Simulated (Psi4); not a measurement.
**One shape, several levels: As2 (SMILES [As]#[As])**

We compute a comparison of 3 runs (HF/def2-SVP, MP2/6-311G*) of As2. 

The calculation is run with Psi4 1.11.

**What is known from experiment.**

The values describe the free arsenic dimer and come from reference works. For the ground state, X ¹Σg⁺, the compiled equilibrium bond length is 2.103 Å [1] and the compiled harmonic frequency ωe is 429.6 cm⁻¹ [1]. Both refer to the minimum of the potential curve, so a computed bond length and harmonic frequency can be set directly beside them.

The dissociation energy is given as 3.96 eV [1], 91 kcal/mol [3] and 91.6 kcal/mol [4], the last being an old compiled value. The three agree to within 1 kcal/mol, but reference works often draw on the same measurements, so this need not be independent confirmation. The energy is that of breaking the whole triple bond, and the separated atoms have to be computed in their spin-polarised quartet ground state.

The first ionisation potential is compiled as 9.69 eV [2]. It is a difference in total energy between cation and molecule, not an orbital energy.

The enthalpy of formation of the gas from the elements is listed as 53.30 kcal/mol at 0 K [5] and 53.1 kcal/mol at 298.15 K [5]. These are old values and later evaluations are lower, so neither is a sound benchmark. The comparison would also test the description of solid arsenic, the reference state, as much as that of the molecule.

Sources

[1] a printed reference work, on molecular orbitals and spectroscopic parameters of dimers
[2] a printed reference work, on ionic radii, ionisation potentials and electron affinities
[3] a printed reference work, on polar covalent bond energies of small molecules
[4] a printed reference work, on covalent bond energies and electronegativity of elements
[5] a printed reference work, on standard thermochemical data for arsenic and barium compounds

The runs below aren't set against these values.

### 1 The system as given

As2: 2 atoms, total charge 0, spin state singlet. SMILES: `[As]#[As]`. Geometry: a GFN2-xTB relaxation, a rough one for these elements and not checked as a minimum.

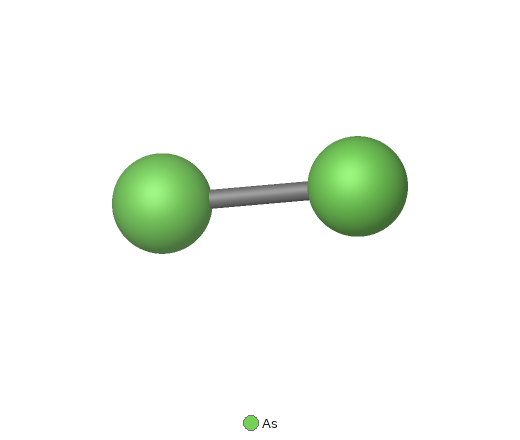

Viewed from a chosen angle; arsenic green.

### 2 Energy and forces at HF/def2-SVP (run 1)

Input file as2.py:

```python
import psi4

psi4.set_memory('1600 MB')
psi4.set_num_threads(1)
psi4.core.set_output_file('as2.out', False)

m = psi4.geometry("""
0 1
As     0.00000000     0.00000000     0.00000000
As     0.00000000     0.00000000     3.95702981
units au
symmetry c1
""")

options = {'reference': 'rhf', 'puream': True, 'e_convergence': 1e-09, 'd_convergence': 1e-08, 'scf_type': 'pk'}
psi4.set_options(options)

energy_value, wavefunction = psi4.gradient('scf/def2-SVP', return_wfn=True)
print('gradient / Eh bohr^-1')
print(energy_value.np.round(6))
print(f'energy = {wavefunction.energy():.10f} Eh')
```

Run with:

```
$ python as2.py
```

as2.out:

```text
[...]
  Running in c1 symmetry.
[...]
  Nuclear repulsion =  275.206418017861722
[...]
  Multiplicity = 1
[...]
  Nalpha       = 33
  Nbeta        = 33
[...]
    Number of basis functions: 64
[...]
   @RHF iter   1: -4466.63789135736624   -6.63721e+00   3.96440e-02 ADIIS/DIIS
[...]
   @RHF iter   9: -4467.84986813242722   -4.18368e-11   7.66058e-09 DIIS
[...]
    Orbital Energies [Eh]
    ---------------------
    Doubly Occupied:
       1A   -432.554823     2A   -432.554775     3A    -56.302477
       4A    -56.302464     5A    -50.161505     6A    -50.161505
       7A    -50.161485     8A    -50.161485     9A    -50.160430
      10A    -50.160308    11A     -8.038582    12A     -8.038311
      13A     -5.894063    14A     -5.894063    15A     -5.893876
      16A     -5.893876    17A     -5.892562    18A     -5.891109
      19A     -2.130562    20A     -2.126861    21A     -2.126861
      22A     -2.125863    23A     -2.125863    24A     -2.125832
      25A     -2.125832    26A     -2.119863    27A     -2.119863
      28A     -2.115380    29A     -0.860138    30A     -0.602843
      31A     -0.377641    32A     -0.339888    33A     -0.339888
[...]
  @RHF Final Energy: -4467.84986813242722
   => Energetics <=
    Nuclear Repulsion Energy =            275.2064180178617221
    One-Electron Energy =               -6778.3508105322534902
    Two-Electron Energy =                2035.2945243819649477
    Total Energy =                      -4467.8498681324272184
[...]
 Multipole Moments:
 ------------------------------------------------------------------------------------
     Multipole            Electronic (a.u.)      Nuclear  (a.u.)        Total (a.u.)
 ------------------------------------------------------------------------------------
 L = 1.  Multiply by 2.5417464519 to convert [e a0] to [Debye]
 Dipole X            :          0.0000000            0.0000000            0.0000000
 Dipole Y            :         -0.0000000            0.0000000           -0.0000000
 Dipole Z            :         -0.0000000            0.0000000           -0.0000000
 Magnitude           :                                                    0.0000000
[...]
  -Total Gradient:
     Atom            X                  Y                   Z
    ------   -----------------  -----------------  -----------------
       1        0.000000000179     0.000000002021    -0.023974569722
       2       -0.000000000179    -0.000000002021     0.023974569722
[...]
```

The script printed:

```text
gradient / Eh bohr^-1
[[ 0.        0.       -0.023975]
 [-0.       -0.        0.023975]]
energy = -4467.8498681324 Eh
```

Wall time 4.2 s (1 thread of AMD EPYC 7B13 (Zen 3), shared host); peak memory 0.23 GiB.

### 3 The energy at MP2/6-311G(d) (density fitting with def2-universal-jkfit, density fitting for correlation, IEF-PCM dichloromethane) (run 2)

Input file calc.in:

```
memory 1600 mb

molecule {
  As
  As 1 R2

  R2 = 2.09397
  symmetry c1
}

set reference rhf
set freeze_core true
set mp2_type df
set s_orthogonalization canonical
set d_convergence 1e-09
set df_basis_scf def2-universal-jkfit
set maxiter 50
set pcm true

pcm = {
  Units = Angstrom
  Medium {
    SolverType = IEFPCM
    Solvent = Methylenechloride
  }
  Cavity {
    Type = GePol
    RadiiSet = Bondi
    Scaling = True
    Area = 0.5
    Mode = Implicit
  }
}

e = energy("mp2/6-311G*")
```

Run with:

```
$ psi4 -n 1 calc.in calc.out
```

calc.out:

```text
[...]
  Running in c1 symmetry.
[...]
  Nuclear repulsion =  275.206417675339196
[...]
  Multiplicity = 1
[...]
  Nalpha       = 33
  Nbeta        = 33
[...]
    Number of basis functions: 88
[...]
   @DF-RHF iter   1: -4466.58434843121904   -6.19742e+00   4.37764e-02 ADIIS/DIIS
[...]
   @DF-RHF iter  11: -4468.32068347410222   -5.45697e-12   1.57865e-10 DIIS
[...]
    Orbital Energies [Eh]
    ---------------------
    Doubly Occupied:
       1A   -432.594219     2A   -432.594219     3A    -56.318369
       4A    -56.318368     5A    -50.163967     6A    -50.163967
       7A    -50.163966     8A    -50.163966     9A    -50.162852
      10A    -50.162850    11A     -8.040148    12A     -8.039934
      13A     -5.893603    14A     -5.893603    15A     -5.893418
      16A     -5.893418    17A     -5.892400    18A     -5.890961
      19A     -2.126300    20A     -2.122718    21A     -2.122718
      22A     -2.121681    23A     -2.121681    24A     -2.121623
      25A     -2.121623    26A     -2.115624    27A     -2.115624
      28A     -2.111099    29A     -0.859925    30A     -0.601884
      31A     -0.373936    32A     -0.337092    33A     -0.337092
[...]
  @DF-RHF Final Energy: -4468.32068347410222
   => Energetics <=
    Nuclear Repulsion Energy =            275.2064176753391962
    One-Electron Energy =               -6778.7964649536024808
    Two-Electron Energy =                2035.2699103202317019
    PCM Polarization Energy =              -0.0005465160713348
    Total Energy =                      -4468.3206834741022249
[...]
 Multipole Moments:
 ------------------------------------------------------------------------------------
     Multipole            Electronic (a.u.)      Nuclear  (a.u.)        Total (a.u.)
 ------------------------------------------------------------------------------------
 L = 1.  Multiply by 2.5417464519 to convert [e a0] to [Debye]
 Dipole X            :         -0.0000000            0.0000000           -0.0000000
 Dipole Y            :          0.0000000            0.0000000            0.0000000
 Dipole Z            :          0.0000000            0.0000000            0.0000000
 Magnitude           :                                                    0.0000000
[...]
```

The script printed:

```text
S matrix is not positive-definite!
Consider changing the average area of the cavity finite elements.
Normally an error, this has been commuted to a warning via patch.
Please report this issue:

S matrix is not positive-definite!
Consider changing the average area of the cavity finite elements.
Normally an error, this has been commuted to a warning via patch.
Please report this issue:
```

Wall time 4.2 s (1 thread of AMD EPYC 7B13 (Zen 3), shared host); peak memory 0.23 GiB.

### 4 The energy at MP2/6-311G(d) (density fitting, density fitting for correlation, IEF-PCM dichloromethane) (run 3)

Input file job.py:

```python
import psi4

psi4.set_memory(1600000000)
psi4.set_num_threads(1)
psi4.core.set_output_file('as2.out', False)

m = psi4.geometry("""
0 1
As     0.000000     0.000000     0.000000
As     0.000000     0.000000     2.093970
symmetry c1
""")

psi4.set_options({
    'reference': 'rhf',
    'freeze_core': True,
    'mp2_type': 'df',
    'pcm': True,
})
psi4.pcm_helper("""
  Units = Angstrom
  Medium {
    SolverType = IEFPCM
    Solvent = Methylenechloride
  }
  Cavity {
    Type = GePol
    RadiiSet = Bondi
    Scaling = True
    Area = 0.5
    Mode = Implicit
  }
""")

E, wfn = psi4.energy('mp2/6-311G*', return_wfn=True)
print(f'total energy {E:.8f} hartree = {E * 27.211386:.5f} eV')
```

Run with:

```
$ python job.py
```

as2.out:

```text
[...]
  Running in c1 symmetry.
[...]
  Nuclear repulsion =  275.206417675339196
[...]
  Multiplicity = 1
[...]
  Nalpha       = 33
  Nbeta        = 33
[...]
    Number of basis functions: 88
[...]
   @DF-RHF iter   1: -4466.58433693617008   -6.19741e+00   4.37823e-02 ADIIS/DIIS
[...]
   @DF-RHF iter  10: -4468.32067463068142   -1.00044e-11   1.53431e-09 DIIS
[...]
    Orbital Energies [Eh]
    ---------------------
    Doubly Occupied:
       1A   -432.594060     2A   -432.594060     3A    -56.318226
       4A    -56.318226     5A    -50.163825     6A    -50.163825
       7A    -50.163824     8A    -50.163824     9A    -50.162711
      10A    -50.162708    11A     -8.040024    12A     -8.039810
      13A     -5.893473    14A     -5.893473    15A     -5.893288
      16A     -5.893288    17A     -5.892269    18A     -5.890830
      19A     -2.126165    20A     -2.122586    21A     -2.122586
      22A     -2.121550    23A     -2.121550    24A     -2.121491
      25A     -2.121491    26A     -2.115492    27A     -2.115492
      28A     -2.110965    29A     -0.859827    30A     -0.601801
      31A     -0.373833    32A     -0.336983    33A     -0.336983
[...]
  @DF-RHF Final Energy: -4468.32067463068142
   => Energetics <=
    Nuclear Repulsion Energy =            275.2064176753391962
    One-Electron Energy =               -6778.8057392772279854
    Two-Electron Energy =                2035.2791928913579795
    PCM Polarization Energy =              -0.0005459201498884
    Total Energy =                      -4468.3206746306814239
[...]
 Multipole Moments:
 ------------------------------------------------------------------------------------
     Multipole            Electronic (a.u.)      Nuclear  (a.u.)        Total (a.u.)
 ------------------------------------------------------------------------------------
 L = 1.  Multiply by 2.5417464519 to convert [e a0] to [Debye]
 Dipole X            :          0.0000000            0.0000000            0.0000000
 Dipole Y            :          0.0000000            0.0000000            0.0000000
 Dipole Z            :          0.0000000            0.0000000            0.0000000
 Magnitude           :                                                    0.0000000
[...]
```

The script printed:

```text
S matrix is not positive-definite!
Consider changing the average area of the cavity finite elements.
Normally an error, this has been commuted to a warning via patch.
Please report this issue:

S matrix is not positive-definite!
Consider changing the average area of the cavity finite elements.
Normally an error, this has been commuted to a warning via patch.
Please report this issue:

total energy -4468.82779941 hartree = -121602.99822 eV
```

It took 3.9 s on 1 thread of AMD EPYC 7B13 (Zen 3), shared host; peak memory 0.22 GiB.

### 5 All runs side by side

```
run                                                                                                              level      task  integrals   energy (Eh)  HOMO energy (eV)  LUMO energy (eV)  HOMO–LUMO gap (eV)  wall time
  1                                                                                                        HF/def2-SVP  gradient         pk  -4467.849868             -9.25              0.43                9.68      4.2 s
  2  MP2/6-311G* (density fitting with def2-universal-jkfit, density fitting for correlation, IEF-PCM dichloromethane)    energy         df  -4468.827867             -9.17              0.40                9.57      4.2 s
  3                            MP2/6-311G* (density fitting, density fitting for correlation, IEF-PCM dichloromethane)    energy         df  -4468.827799             -9.17              0.40                9.57      3.9 s
```

### 6 Outcome

| quantity | value |
| --- | --- |
| run 3: total energy | -4468.82780 Eh |
| run 3: HOMO energy (Hartree–Fock orbitals) | -9.17 eV |
| run 3: LUMO energy (Hartree–Fock orbitals) | 0.40 eV |
| run 3: HOMO–LUMO gap (Hartree–Fock orbitals) | 9.57 eV |
| run 3: correlation energy (18 core orbitals frozen) | -507.1 mEh |
| run 3: solvent term in the energy | -1.4 kJ/mol |

All runs together took 12 s, the longest 4.2 s.
